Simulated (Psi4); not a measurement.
# SnCl4 (tin tetrachloride): TPSS/def2-TZVP (density fitting, core potential, sweep point 3)

What is the vertical ionisation energy of SnCl4 (tin tetrachloride) at TPSS/def2-TZVP (density fitting, core potential, sweep point 3)? 

Program for the calculation: Psi4 1.11.

7 further runs of the same task are left out: 6 that didn't finish, 1 set aside as unsound or not needed. Runs told in other sessions of the task aren't counted.

**What is known from experiment.**

Photoelectron spectroscopy of the gas gives a vertical ionisation energy of 12.13 ± 0.02 eV for the 1t₁ orbital, which is a chlorine lone-pair level by symmetry, and an adiabatic value of 11.88 ± 0.05 eV [1]. The vertical energies of the deeper 2t₂ and 2a₁ orbitals are 14.29 ± 0.01 and 17.36 ± 0.05 eV [1]. The vertical values correspond to a cation held at the geometry of the neutral molecule, the adiabatic one to a relaxed cation.

Vibrational spectroscopy of the gas places the symmetric stretch ν₁ (A₁) at 369.1 cm⁻¹ and the antisymmetric stretch ν₃ (F₂) at 408.2 cm⁻¹, with the bends ν₂ (E) at 95.2 cm⁻¹ and ν₄ (F₂) at 126.1 cm⁻¹ [4]. Anharmonicity puts observed stretching fundamentals slightly below harmonic wavenumbers. The choice of chlorine isotope matters more: only chlorine moves in ν₁, so replacing all ³⁵Cl by ³⁷Cl lowers it by about 10 cm⁻¹.

Gas-phase structural work gives an Sn–Cl bond length of 2.281 Å [2], which fixes the whole geometry of the tetrahedral molecule. Vibrational averaging tends to make a measured bond length slightly longer than the equilibrium distance found by minimising the energy.

Compiled thermochemistry gives a standard enthalpy of formation from the elements of −471.5 kJ/mol [3]. This refers to the gaseous molecule and not to the liquid, the usual form of the compound at room temperature, whose enthalpy of formation is more negative.

Sources

[1] a printed reference work, on photoelectron ionization energies of small inorganic molecules
[2] a printed reference work, on bond lengths and angles of gas-phase molecules
[3] a printed reference work, on standard thermochemical data of inorganic compounds
[4] a printed reference work, on vibrational frequencies of tetrahedral halogeno compounds

This is context; the session makes no direct comparison.

### Step 1. The molecule

SnCl4 has 5 atoms, charge 0, and is taken as a singlet. SMILES: `[Cl][Sn]([Cl])([Cl])[Cl]`. The shape is that of a PBE0-D4/def2-TZVP optimisation.

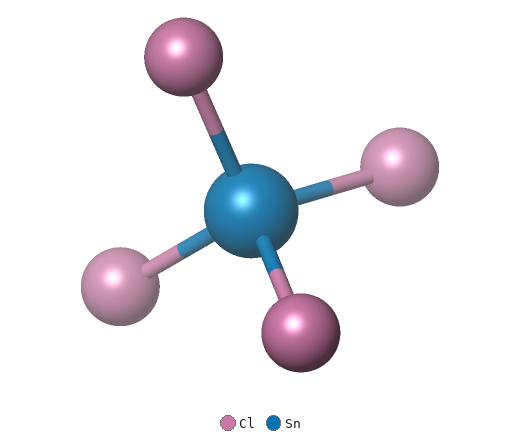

Viewed from a chosen angle; chlorine pink, tin blue.

### Step 2. A single-point energy at TPSS/def2-TZVP (density fitting, core potential, sweep point 3)

File cl4sn.py:

```python
import psi4

psi4.set_memory('1600 MB')
psi4.set_num_threads(1)
psi4.core.set_output_file('psi4.out', False)

m = psi4.geometry("""
0 1
Cl    -2.07231146    -0.30556871     3.78122859
Sn    -0.00001890     0.00000000    -0.00005669
Cl     3.58828755    -2.40705755     0.12481641
Cl    -2.57378808    -1.41383639    -3.17199979
Cl     1.05783089     4.12644376    -0.73400742
units bohr
symmetry c1
""")

psi4.set_options({
    'basis': 'def2-TZVP',
    'reference': 'rks',
    'puream': True,
    'scf_type': 'df',
    'dft_radial_points': 99,
    'dft_spherical_points': 590,
})

e = psi4.energy('tpss', molecule=m)
print(f'tpss energy: {e:.10f} Eh')
for k, v in sorted(psi4.core.scalar_variables().items()):
    print(f'{k:45s} {v:18.10f}')
```

On the command line:

```bash
$ python cl4sn.py
```

psi4.out:

```text
[...]
    !!!  WARNING: ECP capability is in beta. Please check occupations closely.  !!!
[...]
  Running in c1 symmetry.
[...]
  Nuclear repulsion =  591.733399093361641
[...]
  Multiplicity = 1
[...]
  Nalpha       = 45
  Nbeta        = 45
[...]
    Number of basis functions: 198
[...]
 WARNING: Atomic UHF is not converging! Try casting from a smaller basis or call Rob at CCMST.
   -------------------------
[...]
   @DF-RKS iter   1: -2054.90473589130306   -6.03076e-01   5.10474e-03 ADIIS/DIIS
[...]
   @DF-RKS iter   8: -2055.33520490703586   -9.58298e-07   8.54099e-07 DIIS
[...]
    Orbital Energies [Eh]
    ---------------------
    Doubly Occupied:
       1A   -101.013683     2A   -101.013678     3A   -101.013677
       4A   -101.013669     5A     -9.264603     6A     -9.264597
       7A     -9.264596     8A     -9.264589     9A     -7.042113
      10A     -7.042109    11A     -7.042107    12A     -7.042097
      13A     -7.034775    14A     -7.034771    15A     -7.034768
      16A     -7.034766    17A     -7.034764    18A     -7.034763
      19A     -7.034759    20A     -7.034759    21A     -5.020088
      22A     -3.392008    23A     -3.392008    24A     -3.392008
      25A     -1.040536    26A     -1.040535    27A     -1.040534
      28A     -1.034285    29A     -1.034285    30A     -0.804299
      31A     -0.772963    32A     -0.772957    33A     -0.772952
      34A     -0.501389    35A     -0.387069    36A     -0.387064
[...]
  @DF-RKS Final Energy: -2055.33520490703586
   => Energetics <=
    Nuclear Repulsion Energy =            591.7333990933616406
    One-Electron Energy =               -4098.3345716813264517
    Two-Electron Energy =                1582.4743408334484229
    DFT Exchange-Correlation Energy =    -131.2083731525194423
    Empirical Dispersion Energy =           0.0000000000000000
    VV10 Nonlocal Energy =                  0.0000000000000000
    Total Energy =                      -2055.3352049070358589
[...]
 Multipole Moments:
 ------------------------------------------------------------------------------------
     Multipole            Electronic (a.u.)      Nuclear  (a.u.)        Total (a.u.)
 ------------------------------------------------------------------------------------
 L = 1.  Multiply by 2.5417464519 to convert [e a0] to [Debye]
 Dipole X            :         -0.0005710            0.0004616           -0.0001094
 Dipole Y            :          0.0001321           -0.0000923            0.0000398
 Dipole Z            :         -0.0014240            0.0012923           -0.0001317
 Magnitude           :                                                    0.0001757
[...]
```

The script printed:

```text
tpss energy: -2055.3352049070 Eh
CURRENT ENERGY                                  -2055.3352049070
CURRENT REFERENCE ENERGY                        -2055.3352049070
DD SOLVATION ENERGY                                 0.0000000000
DFT FUNCTIONAL TOTAL ENERGY                     -2055.3352049070
DFT TOTAL ENERGY                                -2055.3352049070
DFT VV10 ENERGY                                     0.0000000000
DFT XC ENERGY                                    -131.2083731525
GRID ELECTRONS ALPHA                               45.0000004359
GRID ELECTRONS BETA                                45.0000004359
GRID ELECTRONS TOTAL                               90.0000008719
NUCLEAR REPULSION ENERGY                          591.7333990934
ONE-ELECTRON ENERGY                             -4098.3345716813
PCM POLARIZATION ENERGY                             0.0000000000
PE ENERGY                                           0.0000000000
SCF ITERATION ENERGY                            -2055.3352049070
SCF ITERATIONS                                      8.0000000000
SCF TOTAL ENERGY                                -2055.3352049070
TWO-ELECTRON ENERGY                              1582.4743408334
XC GRID RADIAL POINTS                              99.0000000000
XC GRID SPHERICAL POINTS                          590.0000000000
XC GRID TOTAL POINTS                           276205.0000000000
```

Wall time 47 s (1 thread of Intel Xeon 6975P-C (Granite Rapids), shared host); peak memory 1.2 GiB.

### Step 3. The doublet cation

File calc.py:

```python
import psi4

psi4.set_memory('1600 MB')
psi4.set_num_threads(1)
psi4.set_output_file('run.log', False)

molecule = psi4.geometry("""
1 2
Cl    -2.07231146    -0.30556871     3.78122859
Sn    -0.00001890     0.00000000    -0.00005669
Cl     3.58828755    -2.40705755     0.12481641
Cl    -2.57378808    -1.41383639    -3.17199979
Cl     1.05783089     4.12644376    -0.73400742
units au
symmetry c1
""")

options = {'basis': 'def2-TZVP', 'reference': 'uks', 'puream': True, 'scf_type': 'df', 'dft_radial_points': 99, 'dft_spherical_points': 590, 'maxiter': 100}
psi4.set_options(options)

E = psi4.energy('tpss')
print('E =', round(E, 9))
```

On the command line:

```bash
$ python calc.py
```

run.log:

```text
[...]
    !!!  WARNING: ECP capability is in beta. Please check occupations closely.  !!!
[...]
  Running in c1 symmetry.
[...]
  Nuclear repulsion =  591.733399093361641
[...]
  Multiplicity = 2
[...]
  Nalpha       = 45
  Nbeta        = 44
[...]
    Number of basis functions: 198
[...]
 WARNING: Atomic UHF is not converging! Try casting from a smaller basis or call Rob at CCMST.
   -------------------------
[...]
   @DF-UKS iter   1: -2054.56908707937691   -2.67427e-01   4.71404e-03 DIIS/ADIIS
[...]
   @DF-UKS iter  30: -2054.93133817754278   -8.56467e-08   1.80839e-07 DIIS
[...]
   @S^2 Observed:                7.517972442E-01
[...]
    Orbital Energies [Eh]
    ---------------------
    Alpha Occupied:
       1A   -101.226607     2A   -101.226604     3A   -101.226603
       4A   -101.226602     5A     -9.475608     6A     -9.475606
       7A     -9.475604     8A     -9.475603     9A     -7.251985
      10A     -7.251981    11A     -7.251979    12A     -7.251976
      13A     -7.250198    14A     -7.250197    15A     -7.250195
      16A     -7.250193    17A     -7.244121    18A     -7.244119
      19A     -7.244118    20A     -7.244115    21A     -5.214602
      22A     -3.586589    23A     -3.586589    24A     -3.586496
      25A     -1.235414    26A     -1.235413    27A     -1.235343
      28A     -1.229088    29A     -1.228758    30A     -1.008412
      31A     -0.977916    32A     -0.977915    33A     -0.977881
      34A     -0.696867    35A     -0.583664    36A     -0.583661
[...]
  @DF-UKS Final Energy: -2054.93133817754278
   => Energetics <=
    Nuclear Repulsion Energy =            591.7333990933616406
    One-Electron Energy =               -4080.0502193546244598
    Two-Electron Energy =                1564.2475416384568234
    DFT Exchange-Correlation Energy =    -130.8620595547369589
    Empirical Dispersion Energy =           0.0000000000000000
    VV10 Nonlocal Energy =                  0.0000000000000000
    Total Energy =                      -2054.9313381775427843
  UHF NO Occupations:
  HONO-2 :   43  A 1.9997857
  HONO-1 :   44  A 1.9997855
[...]
 Multipole Moments:
 ------------------------------------------------------------------------------------
     Multipole            Electronic (a.u.)      Nuclear  (a.u.)        Total (a.u.)
 ------------------------------------------------------------------------------------
 L = 1.  Multiply by 2.5417464519 to convert [e a0] to [Debye]
 Dipole X            :         -0.0006015            0.0004616           -0.0001399
 Dipole Y            :          0.0003610           -0.0000923            0.0002688
 Dipole Z            :         -0.0007460            0.0012923            0.0005463
 Magnitude           :                                                    0.0006247
[...]
```

Standard output:

```text
E = -2054.931338178
```

Run time: 2.4 min. Hardware: 1 thread of Intel Xeon 6975P-C (Granite Rapids), shared host; peak memory 1.3 GiB.

### Step 4. What came out

At TPSS/def2-TZVP (density fitting, core potential, sweep point 3):

| quantity | value |
| --- | --- |
| singlet SnCl4: total energy | -2055.33520 Eh |
| singlet SnCl4: dipole moment | 0.00 D |
| singlet SnCl4: HOMO energy | -8.44 eV |
| singlet SnCl4: LUMO energy | -3.97 eV |
| singlet SnCl4: HOMO–LUMO gap | 4.47 eV |
| doublet cation: total energy | -2054.93134 Eh |
| doublet cation: HOMO energy (highest over α and β) | -13.62 eV |
| doublet cation: LUMO energy (lowest over α and β) | -13.55 eV |
| doublet cation: ⟨S²⟩ | 0.752 |
| vertical ionisation energy (to the doublet cation) | 10.990 eV |

Removing an electron at fixed nuclei costs 10.99 eV (253 kcal/mol). The negative HOMO energy of the first species, 8.44 eV, lies 2.55 eV below that difference.
